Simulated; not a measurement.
# SiCl2 (SMILES Cl[Si]Cl): CCSD/cc-pVTZ

Aim: the energy change on altering one bond length of SiCl2 at CCSD/cc-pVTZ, from 2 runs. 

The results are computed with an electronic-structure code.

37 further runs of the same task are left out: 1 that didn't finish, 36 set aside as unsound or not needed.

**Experimental background.**

Dichlorosilylene is a bent triatomic molecule with a singlet ground state, ¹A₁. The properties below are for the gas and are quoted from reference works.

Spectroscopy gives a ground-state Si–Cl bond length r₀ of 2.068 Å and a Cl–Si–Cl angle of 101.5° [4]. The r₀ length includes zero-point motion and should exceed the equilibrium length of a static calculation by a few thousandths of an ångström. The symmetric stretch ν₁ lies at 521.6 cm⁻¹ and the bend ν₂ at 200.6 cm⁻¹ [4].

The origin T₀₀ of the transition from the ground state to the excited ¹B₁ state is at 30013.5 cm⁻¹ [4], about 3.7 eV. In the excited state the bond shortens to 2.032 Å and the angle opens to 123.4° [4]. Because the angle changes by 21.9°, a vertical excitation energy calculated at the ground-state geometry lies above T₀₀; the closer counterpart is the energy difference between the two relaxed states, corrected for their zero-point energies. Laser-induced fluorescence detects the molecule in silicon chloride or chlorine plasmas with excitation at 320 nm [5]. That photon energy is about 0.15 eV above the origin, so the wavelength does not mark the origin itself.

For the standard enthalpy of formation of the gas, one compilation lists −171 ± 3 kJ/mol from mass spectrometry, −167 kJ/mol from tensimetric work and −163 ± 2 kJ/mol from flow, static and equilibrium measurements [1]. Other compiled values are −169 ± 3 kJ/mol at 298 K [3] and −165.64 kJ/mol [2]. These values span 8 kJ/mol, and the stated error ranges of the two extremes do not overlap. They can expose a gross error in a calculated enthalpy but are not a fine test.

Sources

[1] a printed reference work, on structures and heats of formation of silylenes
[2] a printed reference work, on thermochemical and exergy tables of inorganic chemicals
[3] a printed reference work, on enthalpies of formation of free radicals
[4] a printed reference work, on spectroscopy of triatomic heavy carbene analogs
[5] a printed reference work, on laser-induced fluorescence detection of plasma species

This is context; the session makes no direct comparison.

**1. The structure to begin with**

SiCl2: 3 atoms, total charge 0, spin state singlet. SMILES: `Cl[Si]Cl`. The coordinates come from a PBE0-D4/def2-TZVP relaxation.

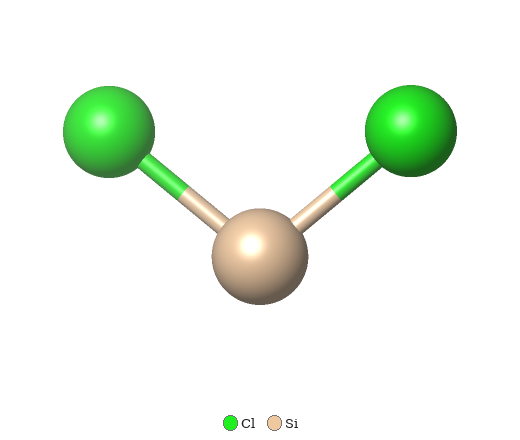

The structure, seen from a chosen angle (chlorine green, silicon light orange).

**2. The energy at CCSD/cc-pVTZ**

File run.yaml:

```yaml
basis:
  gaussian:
    orbitals: cc-pVTZ
crystal:
  periodic: [false, false, false]
  atoms:
    - symbol: Cl
      position_ang: [0.293800, 1.603800, 0.338000]
    - symbol: Si
      position_ang: [-0.770100, -0.010400, -0.422000]
    - symbol: Cl
      position_ang: [0.476300, -1.593400, 0.084000]
magnetization:
  spin_polarized: false
correlation:
  method: ccsd
  frozen_orbitals: {Cl: 5, Si: 5}
accuracy: high
scf:
  omitted_lower_state_checks: [cluster_reference, increment]
```

On the command line:

```bash
$ dft run run.yaml --threads 1 --pin off --max-ram 3480MiB --events-out events.jsonl --progress --plain --runs-dir runs
```

The program printed, shortened:

```text
Warning: RAYON_NUM_THREADS=1 ignored (pool sized by the plan → 1); use --threads N
Functional definition: HF
  name "HF"
[...]
1569 factors; integrals over basis functions are off by at most 3.2e-9 eV
[...]
mean field -32872.85698031 eV, -1208.0552120036 hartree, gradient 6.6e-8 eV, S^2 0.000000; 0 other end points of the search recorded, 0 dependent functions left out; unrestricted orbitals would lower it
15 core orbitals not correlated: weight in the atoms' cores, before any rotation towards them, 1.000 or more for the frozen orbitals, at most 0.000 for the correlated occupied ones
reference -32872.85698031 eV, -1208.0552120036 hartree; 9, 9 occupied and 78, 78 virtual orbitals, 1569 factors
second order -12.79692752 eV of doubles, -0.00000000 eV of singles
cycle   1  -13.47629412 eV  change   -6.8e-1 eV  update   8.3e-2
[...]
cycle  21  -13.85017548 eV  change   2.5e-11 eV  update  8.9e-10
Total energy: -32886.70715579 eV, -1208.5641965645 hartree
Checks for a lower state left out: cluster_reference, increment
```

Run time: 8.1 s. Hardware: 1 thread of Arm Neoverse V1, shared host; peak memory 0.5 GiB.

**3. The distorted shape at the same level**

File run.yaml:

```yaml
crystal:
  periodic: [false, false, false]
  atoms:
    - {symbol: Cl, position_ang: [-1.201881, 3.503401, -0.269200]}
    - {symbol: Si, position_ang: [-2.265781, 1.889201, -1.029200]}
    - {symbol: Cl, position_ang: [0.476300, -1.593400, 0.084000]}
basis:
  gaussian:
    orbitals: cc-pVTZ
correlation:
  method: ccsd
  frozen_orbitals: {Cl: 5, Si: 5}
accuracy: high
scf:
  omitted_lower_state_checks: [cluster_reference, increment]
```

On the command line:

```bash
$ dft run run.yaml --threads 1 --pin off --max-ram 3480MiB --events-out events.jsonl --progress --plain --runs-dir runs
```

The program printed, shortened:

```text
Warning: RAYON_NUM_THREADS=1 ignored (pool sized by the plan → 1); use --threads N
[... 2 set-up lines as earlier in the session ...]
[...]
1369 factors; integrals over basis functions are off by at most 3.7e-9 eV
[...]
mean field -32868.10020160 eV, -1207.8804036103 hartree, gradient 2.3e-8 eV, S^2 0.000000; 0 other end points of the search recorded, 0 dependent functions left out; unrestricted orbitals would lower it
15 core orbitals not correlated: weight in the atoms' cores, before any rotation towards them, 1.000 or more for the frozen orbitals, at most 0.000 for the correlated occupied ones
reference -32868.10020160 eV, -1207.8804036103 hartree; 9, 9 occupied and 78, 78 virtual orbitals, 1369 factors
second order -12.62216880 eV of doubles, -0.00000000 eV of singles
cycle   1  -13.18280035 eV  change   -5.6e-1 eV  update   2.4e-1
[...]
cycle  59  -13.90715557 eV  change   1.6e-10 eV  update   2.1e-9
Total energy: -32882.00735717 eV, -1208.3914821508 hartree
Checks for a lower state left out: cluster_reference, increment
```

Run time: 13 s. Hardware: 1 thread of Arm Neoverse V1, shared host; peak memory 0.45 GiB.

**4. What came out**

Level: CCSD/cc-pVTZ, 15 core orbitals frozen.

| quantity | value |
| --- | --- |
| first shape: total energy | -1208.56420 Eh |
| first shape: correlation energy (15 core orbitals frozen) | -509.0 mEh |
| first shape: T1 diagnostic | 0.013 |
| distorted shape: total energy | -1208.39148 Eh |
| distorted shape: correlation energy (15 core orbitals frozen) | -511.1 mEh |
| distorted shape: T1 diagnostic | 0.111 |
| energy change with the Si2–Cl3 bond stretched from 2.077 to 4.570 Å | 4.700 eV |

What this shows: One bond (distorted shape) is far stretched, which a spin-restricted single reference describes badly; a broken-symmetry solution may lie lower. With the Si2–Cl3 bond stretched from 2.077 to 4.570 Å the energy rises by 4.70 eV (453 kJ/mol). The first shape isn't relaxed at this level, so the change isn't measured from a minimum. A restricted reference can't describe the breaking bond well at this length. The restricted solution (first shape) is unstable to spin breaking: an unrestricted one lies lower. The T1 diagnostic (distorted shape) of 0.111 is above the customary mark for such species, so a single reference may not serve. The restricted solution (distorted shape) is unstable to spin breaking: an unrestricted one lies lower.
